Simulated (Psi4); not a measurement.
# CCSD/STO-3G (sweep point 1) run of OF2 (oxygen difluoride)

Aim: the vertical ionisation energy of OF2 (oxygen difluoride) at CCSD/STO-3G (sweep point 1), from 2 runs. 

Program for the calculation: Psi4 1.11.

**Experimental background.**

Oxygen difluoride, F₂O: measured properties of the free molecule

Oxygen difluoride is a bent molecule of C₂ᵥ symmetry, in which two equal single bonds join the fluorine atoms to a central oxygen that keeps two lone pairs. All values here are for the gas and come from reference works.

Microwave spectroscopy gives an equilibrium O–F distance of 1.4053 Å and an equilibrium F–O–F angle of 103.07° [6]. Another compilation lists 1.42 Å [5], an older value that is too long by about 0.015 Å. The angle hardly changes between compilations: 103.1° for the effective r₀ structure [4] and 103.2° [5].

Because the two fluorine atoms lie close to the axis of least inertia, the molecule is a near-prolate asymmetric top. Its rotational constants in the ground vibrational level are A₀ = 1.961 cm⁻¹, B₀ = 0.363 cm⁻¹ and C₀ = 0.306 cm⁻¹ [4].

Although the bonds are polar, the total dipole moment is small, listed as 0.297 D [7] and 0.30 D [8]. A further entry of 0.2 D [5] is old and coarse, and is too low.

The bonds are weak, and the molecule lies slightly above its elements in enthalpy. The formation enthalpy of the ideal gas at 0 K is 6.40 ± 0.38 kcal/mol [3]. The standard enthalpy of formation is given as 24.7 kJ/mol [1], or about 5.9 kcal/mol; an older compiled value at 298.15 K is 5.5 kcal/mol [2], which is somewhat low. The step from 6.40 to 5.9 kcal/mol is about what the heat contents of the molecule and its elements require between 0 K and room temperature. Zero-point energy matters here: it raises the 0 K formation enthalpy by roughly 0.7 kcal/mol over the static reaction energy, which is more than the quoted uncertainty.

Sources

[1] a printed reference work, on thermochemical data of elements and inorganic compounds
[2] a printed reference work, on heats and free energies of formation, inorganic compounds
[3] a printed reference work, on enthalpies of formation of small gas molecules
[4] a printed reference work, on rotational constants and geometry of small molecules
[5] a printed reference work, on dipole moments and bond data of small molecules
[6] a printed reference work, on gas-phase molecular structures of inorganic molecules
[7] a printed reference work, on dielectric and surface properties of inorganic substances
[8] a printed reference work, on bond lengths and dipole moments of small molecules

The runs below aren't set against these values.

### 1 The system as given

OF2 has 3 atoms, charge 0, and is taken as a singlet. SMILES: `FOF`. Geometry: relaxed at GFN2-xTB.

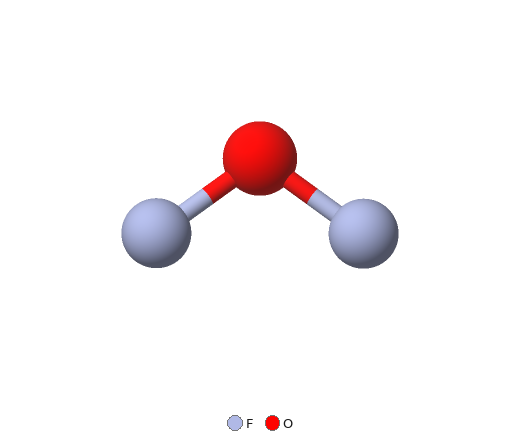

The structure, seen from a chosen angle (fluorine light blue, oxygen red).

### 2 A single-point energy at CCSD/STO-3G (sweep point 1)

The input, job.py:

```python
import psi4

psi4.set_memory(1600000000)
psi4.set_num_threads(1)
psi4.set_output_file('output.dat', False)

mol = psi4.geometry("""
0 1
F      0.956190    -0.330530     0.490900
O      0.000730     0.544900     0.060070
F     -0.956920    -0.214370    -0.550970
units angstrom
symmetry c1
""")

options = {'basis': 'STO-3G', 'reference': 'rhf', 'puream': True, 'scf_type': 'pk', 'num_frozen_docc': 3}
psi4.set_options(options)

e = psi4.energy('ccsd', molecule=mol)
print(f'total energy {e:.8f} hartree = {e * 27.211386:.5f} eV')
```

Started as:

```sh
python job.py
```

output.dat:

```text
[...]
  Running in c1 symmetry.
[...]
  Nuclear repulsion =   75.433387251189458
[...]
  Multiplicity = 1
[...]
  Nalpha       = 13
  Nbeta        = 13
[...]
    Number of basis functions: 15
[...]
   @RHF iter   1:  -269.73131608256716   -1.43807e+00   1.90038e-02 DIIS/ADIIS
[...]
   @RHF iter  10:  -269.79670730078180   -1.42109e-12   2.96022e-09 DIIS
[...]
    Orbital Energies [Eh]
    ---------------------
    Doubly Occupied:
       1A    -26.048103     2A    -26.047946     3A    -20.458404
       4A     -1.655371     5A     -1.522610     6A     -1.140179
       7A     -0.661342     8A     -0.645600     9A     -0.638816
      10A     -0.551669    11A     -0.511280    12A     -0.470589
      13A     -0.398830
[...]
  @RHF Final Energy:  -269.79670730078180
   => Energetics <=
    Nuclear Repulsion Energy =             75.4333872511894583
    One-Electron Energy =                -528.9587095086229738
    Two-Electron Energy =                 183.7286149566517111
    Total Energy =                       -269.7967073007818044
[...]
 Multipole Moments:
 ------------------------------------------------------------------------------------
     Multipole            Electronic (a.u.)      Nuclear  (a.u.)        Total (a.u.)
 ------------------------------------------------------------------------------------
 L = 1.  Multiply by 2.5417464519 to convert [e a0] to [Debye]
 Dipole X            :         -0.0302229            0.0249991           -0.0052238
 Dipole Y            :         -0.5616564            0.4617161           -0.0999403
 Dipole Z            :          0.0000000            0.0000000            0.0000000
 Magnitude           :                                                    0.1000768
[...]
      * MP2 total energy                      = -269.880130280788876
[...]
      * CCSD total energy                     = -269.914582962312068
```

The script printed:

```text
total energy -269.91458296 hartree = -7344.74990 eV
```

Wall time 4.2 s (1 thread of AMD EPYC 7R43 (Zen 3), shared host); peak memory 0.18 GiB.

### 3 The doublet cation at the same level

The input, calc.py:

```python
import psi4

psi4.set_memory(1600000000)
psi4.set_num_threads(1)
psi4.core.set_output_file('output.dat', False)

geom = psi4.geometry("""
1 2
F      0.956190    -0.330530     0.490900
O      0.000730     0.544900     0.060070
F     -0.956920    -0.214370    -0.550970
symmetry c1
""")

psi4.set_options({
    'reference': 'uhf',
    'puream': True,
    'scf_type': 'pk',
    'num_frozen_docc': 3,
    'maxiter': 150,
})

E = psi4.energy("ccsd/STO-3G")
print(f'ccsd/STO-3G energy: {E:.10f} Eh')
```

Started as:

```sh
python calc.py
```

output.dat:

```text
[...]
  Running in c1 symmetry.
[...]
  Nuclear repulsion =   75.433387251189458
[...]
  Multiplicity = 2
[...]
  Nalpha       = 13
  Nbeta        = 12
[...]
    Number of basis functions: 15
[...]
   @UHF iter   1:  -269.23799067969389   -9.44745e-01   3.35827e-02 DIIS/ADIIS
[...]
   @UHF iter  20:  -269.44941750038856   -1.38130e-11   8.01666e-09 DIIS
[...]
   @S^2 Observed:                8.746490552E-01
[...]
    Orbital Energies [Eh]
    ---------------------
    Alpha Occupied:
       1A    -26.615960     2A    -26.615759     3A    -21.164507
       4A     -2.172264     5A     -1.972595     6A     -1.680509
       7A     -1.233525     8A     -1.154479     9A     -1.137349
      10A     -1.013294    11A     -0.971860    12A     -0.956344
      13A     -0.944257
    Alpha Virtual:
      14A     -0.098410    15A     -0.058417
    Beta Occupied:
[...]
  @UHF Final Energy:  -269.44941750038856
   => Energetics <=
    Nuclear Repulsion Energy =             75.4333872511894583
    One-Electron Energy =                -515.9453466447879464
    Two-Electron Energy =                 171.0625418932098967
    Total Energy =                       -269.4494175003885630
  UHF NO Occupations:
  HONO-2 :   11  A 1.9699488
  HONO-1 :   12  A 1.9667214
[...]
 Multipole Moments:
 ------------------------------------------------------------------------------------
     Multipole            Electronic (a.u.)      Nuclear  (a.u.)        Total (a.u.)
 ------------------------------------------------------------------------------------
 L = 1.  Multiply by 2.5417464519 to convert [e a0] to [Debye]
 Dipole X            :         -0.0179739            0.0249991            0.0070252
 Dipole Y            :         -0.3287484            0.4617161            0.1329677
 Dipole Z            :          0.0000000            0.0000000            0.0000000
 Magnitude           :                                                    0.1331532
[...]
      * MP2 total energy                      = -269.542848306371809
[...]
      * CCSD total energy                     = -269.608601448119146
```

Standard output:

```text
ccsd/STO-3G energy: -269.6086014481 Eh
```

Wall time 5.4 s (1 thread of AMD EPYC 7R43 (Zen 3), shared host); peak memory 0.17 GiB.

### 4 Results

Level: CCSD/STO-3G (sweep point 1), 3 core orbitals frozen.

| quantity | value |
| --- | --- |
| singlet OF2: total energy | -269.91458 Eh |
| singlet OF2: HOMO energy (Hartree–Fock orbitals) | -10.85 eV |
| singlet OF2: LUMO energy (Hartree–Fock orbitals) | 10.75 eV |
| singlet OF2: HOMO–LUMO gap (Hartree–Fock orbitals) | 21.61 eV |
| singlet OF2: correlation energy (3 core orbitals frozen) | -117.9 mEh |
| singlet OF2: T1 diagnostic | 0.009 |
| doublet cation: total energy | -269.60860 Eh |
| doublet cation: HOMO energy (Hartree–Fock orbitals) (highest over α and β) | -25.69 eV |
| doublet cation: LUMO energy (Hartree–Fock orbitals) (lowest over α and β) | -7.16 eV |
| doublet cation: correlation energy (3 core orbitals frozen) | -159.2 mEh |
| doublet cation: ⟨S²⟩ of the reference determinant | 0.875 |
| doublet cation: T1 diagnostic | 0.087 |
| vertical ionisation energy (to the doublet cation) | 8.326 eV |

What this shows: Removing an electron at fixed nuclei costs 8.33 eV (803 kJ/mol). In a minimal basis such a difference can be off by several eV, whatever the method. ⟨S²⟩ (doublet cation) is 0.87 where a pure doublet has 0.75: the reference is spin-contaminated. The T1 diagnostic (doublet cation) of 0.087 is above the customary mark for such species, so a single reference may not serve.
